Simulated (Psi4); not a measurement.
# PH (SMILES [PH]): UMN15/def2-SVP (sweep point 8)

What is the vertical electron affinity of PH at UMN15/def2-SVP (sweep point 8)? 

The results are computed with Psi4 1.11.

4 further runs of the same task are left out: 4 set aside as unsound or not needed.

**What is known from experiment.**

The values here are for the free PH radical in the gas phase and its deuterated form PD, all taken from reference works. For the X ³Σ⁻ ground state, an equilibrium P–H bond length of 1.422 Å is tabulated [2]. Rotational analysis of the emission bands of ³¹P²H gives r₀ = 1.429 Å in the same state and 1.461 Å in the excited A ³Π state [3], so the bond lengthens by 0.032 Å on excitation. The r₀ values are effective lengths for the lowest vibrational level and include zero-point motion, which makes them longer than the equilibrium length by roughly 0.01 Å.

The rotational constants B₀, from the electronic emission spectrum, are 8.412 cm⁻¹ (X ³Σ⁻) and 8.025 cm⁻¹ (A ³Π) for ³¹P¹H, and 4.363 and 4.175 cm⁻¹ for the same two states of ³¹P²H [3]. Deuteration nearly halves B₀ because it almost doubles the reduced mass, while the drop from X to A in both isotopologues reflects the longer bond of the excited state. These constants also refer to the lowest vibrational level, and so lie slightly below the equilibrium constants.

The harmonic frequency ωₑ of the ground state is tabulated as 2380 cm⁻¹ [2], but this is an old value, and later measurements give about 2365 cm⁻¹. The electron affinity of the neutral radical is 1.03 eV [1].

Sources

[1] a printed reference work, on molecular dipole moments, polarizabilities and electron affinities
[2] a printed reference work, on ab initio calculations of small molecule properties
[3] a printed reference work, on spectroscopic constants of diatomic molecules

This is context; the session makes no direct comparison.

## (1) The structure to begin with

PH has 2 atoms, charge 0, and is taken as a triplet. As SMILES, `[PH]`. Geometry: relaxed at GFN2-xTB.

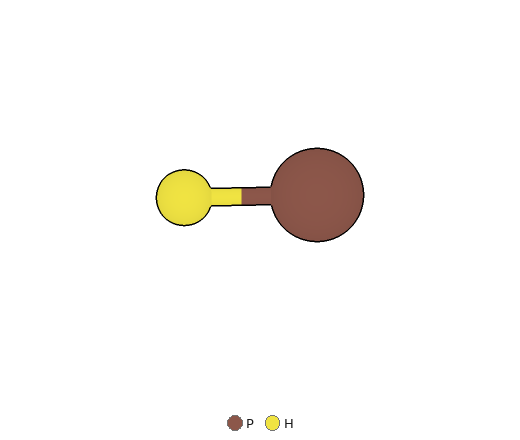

The structure, seen from a chosen angle (phosphorus brown, hydrogen yellow).

## (2) The energy at UMN15/def2-SVP (sweep point 8)

Contents of input.in:

```
memory 1600 MB

molecule molecule1 {
  0 3
  P      0.00000000     0.00000000     0.00000000
  H      0.00000000     0.00000000     2.64385913
  units au
  symmetry c1
}

set reference uks
set puream true
set scf_type pk
set dft_radial_points 250
set dft_spherical_points 1202
set maxiter 150

e_tot, wfn = energy("mn15/def2-SVP", return_wfn=True)
```

Launch:

```
$ psi4 -i input.in -o input.out -n 1
```

input.out:

```text
[...]
  Running in c1 symmetry.
[...]
  Nuclear repulsion =    5.673524670733875
[...]
  Multiplicity = 3
[...]
  Nalpha       = 9
  Nbeta        = 7
[...]
    Number of basis functions: 23
[...]
   @UKS iter   1:  -341.60555718348860   -3.70008e-01   5.54375e-03 ADIIS/DIIS
[...]
   @UKS iter   7:  -341.61608519861994   -1.33335e-08   7.19282e-07 DIIS
[...]
   @S^2 Observed:                2.008451072E+00
[...]
    Orbital Energies [Eh]
    ---------------------
    Alpha Occupied:
       1A    -76.098997     2A     -6.391383     3A     -4.752547
       4A     -4.752547     5A     -4.745993     6A     -0.644233
       7A     -0.376647     8A     -0.276849     9A     -0.276849
    Alpha Virtual:
      10A      0.091655    11A      0.260861    12A      0.386592
      13A      0.515483    14A      0.515483    15A      0.526828
      16A      0.526828    17A      0.527943    18A      0.527943
      19A      0.666660    20A      0.888607    21A      1.559672
      22A      1.559672    23A      2.161457
[...]
  @UKS Final Energy:  -341.61608519861994
   => Energetics <=
    Nuclear Repulsion Energy =              5.6735246707338751
    One-Electron Energy =                -483.4324747810607050
    Two-Electron Energy =                 149.4536508884971511
    DFT Exchange-Correlation Energy =     -13.3107859767902905
    Empirical Dispersion Energy =           0.0000000000000000
    VV10 Nonlocal Energy =                  0.0000000000000000
    Total Energy =                       -341.6160851986199987
[...]
 Multipole Moments:
 ------------------------------------------------------------------------------------
     Multipole            Electronic (a.u.)      Nuclear  (a.u.)        Total (a.u.)
 ------------------------------------------------------------------------------------
 L = 1.  Multiply by 2.5417464519 to convert [e a0] to [Debye]
 Dipole X            :         -0.0000000            0.0000000           -0.0000000
 Dipole Y            :         -0.0000000            0.0000000           -0.0000000
 Dipole Z            :         -1.0594518            1.3108184            0.2513666
 Magnitude           :                                                    0.2513666
[...]
```

It took 13 s on 1 thread of Intel Xeon Platinum 8488C (Sapphire Rapids), shared host; peak memory 1.2 GiB.

## (3) The doublet anion, same level

Contents of hp.in:

```
memory 1.6 GB

molecule {
  -1 2
  P      0.00000000     0.00000000     0.00000000
  H      0.00000000     0.00000000     2.64385913
  units bohr
  symmetry c1
}

set {
  basis                def2-SVP
  reference            uks
  puream               true
  scf_type             pk
  dft_radial_points    250
  dft_spherical_points 1202
  maxiter              150
}

energy('mn15')
```

Launch:

```
$ psi4 hp.in hp.out -n 1
```

hp.out:

```text
[...]
  Running in c1 symmetry.
[...]
  Nuclear repulsion =    5.673524670733875
[...]
  Multiplicity = 2
[...]
  Nalpha       = 9
  Nbeta        = 8
[...]
    Number of basis functions: 23
[...]
   @UKS iter   1:  -341.53657701396719   -3.01028e-01   1.39176e-02 ADIIS/DIIS
[...]
   @UKS iter   7:  -341.61449165150844   -1.53566e-08   5.29736e-07 DIIS
[...]
   @S^2 Observed:                7.524024606E-01
[...]
    Orbital Energies [Eh]
    ---------------------
    Alpha Occupied:
       1A    -75.744027     2A     -6.035711     3A     -4.402036
       4A     -4.396721     5A     -4.385045     6A     -0.311130
       7A     -0.066648     8A      0.041674     9A      0.063987
    Alpha Virtual:
      10A      0.352697    11A      0.539104    12A      0.642761
      13A      0.801494    14A      0.840180    15A      0.866840
      16A      0.882999    17A      0.885358    18A      0.889171
      19A      0.944645    20A      1.194417    21A      1.826952
      22A      1.844343    23A      2.427237
[...]
  @UKS Final Energy:  -341.61449165150844
   => Energetics <=
    Nuclear Repulsion Energy =              5.6735246707338751
    One-Electron Energy =                -488.8276325819308568
    Two-Electron Energy =                 155.0088830172255712
    DFT Exchange-Correlation Energy =     -13.4692667575370386
    Empirical Dispersion Energy =           0.0000000000000000
    VV10 Nonlocal Energy =                  0.0000000000000000
    Total Energy =                       -341.6144916515084446
[...]
 Multipole Moments:
 ------------------------------------------------------------------------------------
     Multipole            Electronic (a.u.)      Nuclear  (a.u.)        Total (a.u.)
 ------------------------------------------------------------------------------------
 L = 1.  Multiply by 2.5417464519 to convert [e a0] to [Debye]
 Dipole X            :          0.0000000            0.0000000            0.0000000
 Dipole Y            :          0.0000000            0.0000000            0.0000000
 Dipole Z            :         -1.2352658            1.3108184            0.0755526
 Magnitude           :                                                    0.0755526
[...]
```

Run time: 13 s. Hardware: 1 thread of Intel Xeon Platinum 8488C (Sapphire Rapids), shared host; peak memory 1.2 GiB.

## (4) What came out

Level: UMN15/def2-SVP (sweep point 8).

| quantity | value |
| --- | --- |
| triplet PH: total energy | -341.61609 Eh |
| triplet PH: dipole moment | 0.64 D |
| triplet PH: HOMO energy (highest over α and β) | -7.53 eV |
| triplet PH: LUMO energy (lowest over α and β) | -1.88 eV |
| triplet PH: ⟨S²⟩ | 2.008 |
| doublet anion: total energy | -341.61449 Eh |
| doublet anion: HOMO energy (highest over α and β) | 2.31 eV |
| doublet anion: LUMO energy (lowest over α and β) | 5.84 eV |
| doublet anion: ⟨S²⟩ | 0.752 |
| vertical electron affinity (to the doublet anion) | -0.043 eV |

**Reading.** The anion lies 0.04 eV (4.2 kJ/mol) above the neutral: the electron isn't bound at this level, and such a value depends on the basis. Without diffuse functions anions come out too high. The HOMO (doublet anion) lies at positive energy, 2.31 eV; only total energies tell whether the electron is bound.
